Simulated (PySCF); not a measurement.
**IF (iodine monofluoride): levels of theory compared**

We compute a comparison of 6 runs (HF/3-21G, HF/def2-SVP, PBE/def2-SVP, BP86/6-311G**, B3LYP/def2-TZVP, CCSD(T)/6-311G**) of IF (iodine monofluoride). Input form: a Python script.

Program for the calculation: PySCF 2.14.0.

**What is known from experiment.**

Q: How long is the bond?
A: Microwave spectroscopy gives an equilibrium distance rₑ of 1.9097813 ± 0.0000038 Å, a compiled value [4] that compares directly with the minimum of a calculated potential curve. An older compiled length, 1.906 Å [5], is about 0.004 Å shorter and is best set aside.

Q: How strong is the bond?
A: Reference works give a dissociation energy of 66.2 kcal/mol [6] and an experimental bond energy of 67.0 kcal/mol [7]. The calculated well depth should lie higher than a dissociation energy from the ground vibrational level by the zero-point energy, roughly 0.9 kcal/mol. Leaving out spin-orbit coupling raises the calculated bond energy by a further 7 kcal/mol or so, mainly because the free iodine atom is then not stabilised.

Q: What is the enthalpy of formation?
A: For the gas formed from the elements, compiled values are −94.8 ± 3.8 kJ/mol at 298 K [2] and a standard value of −22.86 kcal/mol [1]; these agree within the stated uncertainty. At 0 K they are −92.9 ± 3.8 kJ/mol [2] and −22.192 ± 0.9 kcal/mol [3], which are nearly identical once converted.

Q: How much energy removes an electron?
A: The compiled first ionization energy is 10.62 eV, from experimental work of 1984 [2]. Spin-orbit splitting of the cation's ²Π ground state lowers the first threshold by roughly 0.3 eV relative to a calculation without it.

Sources

[1] a printed reference work, on standard formation enthalpies of inorganic substances
[2] a printed reference work, on gas-phase ionization energies and ion formation enthalpies
[3] a printed reference work, on enthalpies of formation of small gas molecules
[4] a printed reference work, on nuclear moments and diatomic microwave bond lengths
[5] a printed reference work, on bond force constants and lengths of diatomic molecules
[6] a printed reference work, on thermodynamic properties of gaseous interhalogen compounds
[7] a printed reference work, on polar covalence and bond energies of gaseous halides

The runs below aren't set against these values.

### 1 The system as given

IF has 2 atoms, charge 0, and is taken as a singlet. SMILES: `FI`. Geometry: the measured bond length.

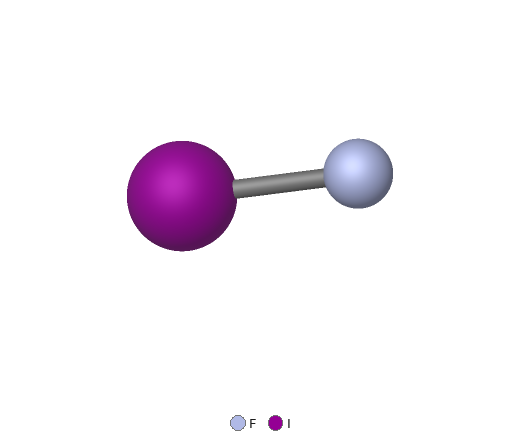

Viewed from a chosen angle; fluorine light blue, iodine purple.

### 2 Energy and gradient at HF/3-21G (run 1)

input.py reads:

```python
# iodine monofluoride
import pyscf.grad
from pyscf import gto

mol = gto.M(
    atom='F 0.000000 0.000000 0.000000; I 0.000000 0.000000 1.909759',
    basis='3-21g',
    max_memory=1860,
    spin=0,
    verbose=4,
)

mf = mol.RHF()
mf.conv_tol = 1e-10
mf.kernel()
if not mf.converged:
    mf = mf.newton().run(mf.mo_coeff, mf.mo_occ)

energy = mf.e_tot
print('E = %.10f Eh' % energy)
grad = mf.Gradients().kernel()
mf.analyze()
```

Started as:

```sh
$ OMP_NUM_THREADS=1 python input.py
```

Standard output:

```text
PySCF version 2.14.0

[... 63 lines left out ...]
Total Energy =                       -6986.154542423424573
[... 10 lines left out ...]
MO #4   energy= -168.345366449396  occ= 2
[... 8 lines left out ...]
MO #13  energy= -24.2160347158222  occ= 2
[... 8 lines left out ...]
MO #22  energy= -2.47525908161639  occ= 2
[... 8 lines left out ...]
MO #31  energy= -0.389171388097885 occ= 2
[... 8 lines left out ...]
MO #40  energy= 3.52457625183875   occ= 0
[... 45 lines left out ...]
Dipole moment(X, Y, Z, Debye):  0.00000,  0.00000,  2.45279
```

Run time: 2 s. Hardware: 1 thread of Intel Xeon at 2.70GHz, shared host; peak memory 0.12 GiB.

### 3 Energy and forces at HF/def2-SVP (core potential) (run 2)

run.py reads:

```python
from pyscf import gto, scf

mol = gto.M(
    atom='''
F      0.000000     0.000000     0.000000
I      0.000000     0.000000     3.608921
''',
    verbose=3,
    basis='def2-svp',
    max_memory=1860,
    ecp={'I': 'def2-svp'},
    unit='bohr',
)

hf = scf.RHF(mol)
hf.conv_tol = 1e-10
hf.kernel()
if not hf.converged:
    hf = hf.newton().run(hf.mo_coeff, hf.mo_occ)

e_final = hf.e_tot
print('E = %.10f Eh' % e_final)
grad = hf.nuc_grad_method().kernel()
hf.analyze()
```

Started as:

```sh
$ OMP_NUM_THREADS=1 python run.py
```

Standard output:

```text
converged SCF energy = -395.952046786645
[... 11 lines left out ...]
MO #5   energy= -5.64285862308754  occ= 2
[... 6 lines left out ...]
MO #12  energy= -0.917832142405921 occ= 2
[... 6 lines left out ...]
MO #19  energy= 0.391838612019299  occ= 0
[... 6 lines left out ...]
MO #26  energy= 0.598363372910603  occ= 0
[... 6 lines left out ...]
MO #33  energy= 3.46624247810345   occ= 0
[... 6 lines left out ...]
MO #40  energy= 56.3456147219873   occ= 0
[... 3 lines left out ...]
Dipole moment(X, Y, Z, Debye): -0.00000,  0.00000,  2.73042
```

Wall time 2.5 s (1 thread of Intel Xeon at 2.70GHz, shared host); peak memory 0.12 GiB.

Runs 3 to 5 aren't shown in full; the table further down has their settings and results.

### 4 A single-point energy at CCSD(T)/6-311G(d,p) (run 6)

geometry.xyz reads:

```xyz
2
FI
F      0.000000     0.000000     0.000000
I      0.000000     0.000000     1.909759
```

run.py reads:

```python
# iodine monofluoride
from pyscf import gto, scf, cc

mol = gto.M(
    atom='geometry.xyz',
    verbose=3,
    basis='6-311g**',
    max_memory=1860,
)

mf = scf.RHF(mol)
mf.conv_tol = 1e-10
mf.kernel()
if not mf.converged:
    mf = mf.newton().run(mf.mo_coeff, mf.mo_occ)

mycc = cc.CCSD(mf, frozen=19)
mycc.kernel()
e_t = mycc.ccsd_t()
etot = mycc.e_tot + e_t
print('E(%s) = %.9f' % ('CCSD(T)', etot))
mf.analyze()
```

Started as:

```sh
$ OMP_NUM_THREADS=1 python run.py
```

Standard output:

```text
converged SCF energy = -7016.22568733069
[... 13 lines left out ...]
MO #10  energy= -26.2930110753076  occ= 2
[... 13 lines left out ...]
MO #24  energy= -2.43196148474991  occ= 2
[... 13 lines left out ...]
MO #38  energy= 0.544447676911027  occ= 0
[... 13 lines left out ...]
MO #52  energy= 4.22117241005457   occ= 0
[... 13 lines left out ...]
MO #66  energy= 28.689888514645    occ= 0
[... 13 lines left out ...]
MO #80  energy= 1912.01496830545   occ= 0
[... 3 lines left out ...]
Dipole moment(X, Y, Z, Debye):  0.00000,  0.00000,  2.56598
```

It took 12 s on 1 thread of Intel Xeon at 2.70GHz, shared host; peak memory 0.25 GiB.

### 5 All runs side by side

```tsv
run	level	core potential	integration grid	energy (Eh)	dipole moment (D) of the reference	HOMO energy (eV)	LUMO energy (eV)	wall time
1	HF/3-21G	–	–	-6986.154542	2.45	-10.59	1.32	2 s
2	HF/def2-SVP (core potential)	def2-svp	–	-395.952047	2.73	-10.93	0.47	2.5 s
3	PBE/def2-SVP (core potential)	def2-svp	5	-397.307998	1.93	-6.53	-4.19	8.7 s
4	BP86/6-311G**	–	5	-7019.902131	1.87	-6.84	-4.53	15 s
5	B3LYP/def2-TZVP (core potential)	def2-svp	5	-397.655486	1.97	-7.83	-3.77	22 s
6	CCSD(T)/6-311G**	–	–	-7016.650634	2.57	-10.97	0.20	12 s
```

### 6 What came out

```
                                           quantity           value
                                run 6: total energy  -7016.65063 Eh
        run 6: dipole moment (Hartree–Fock density)          2.57 D
         run 6: HOMO energy (Hartree–Fock orbitals)       -10.97 eV
         run 6: LUMO energy (Hartree–Fock orbitals)         0.20 eV
       run 6: HOMO–LUMO gap (Hartree–Fock orbitals)        11.17 eV
run 6: correlation energy (19 core orbitals frozen)      -424.9 mEh
                              run 6: (T) correction       -9.23 mEh
                               run 6: T1 diagnostic           0.010
```

In words: Over runs 1, 2, 3, 4, 5 the dipole moment (its size) runs from 1.87 D (BP86/6-311G**) to 2.73 D (HF/def2-SVP). The two ends differ in method and basis and core potential. Over runs 1, 2, 3, 4, 5 the HOMO–LUMO gap runs from 2.31 eV (BP86/6-311G**) to 11.91 eV (HF/3-21G). The two ends differ in method and basis. Totals of different functionals can't be ranked against each other. Some runs of one species differ in core potentials or relativity; totals across that change don't compare. In runs 1, 4, 6 relativity is left out where basis or elements ask for it. All runs together took 62 s, the longest 22 s.
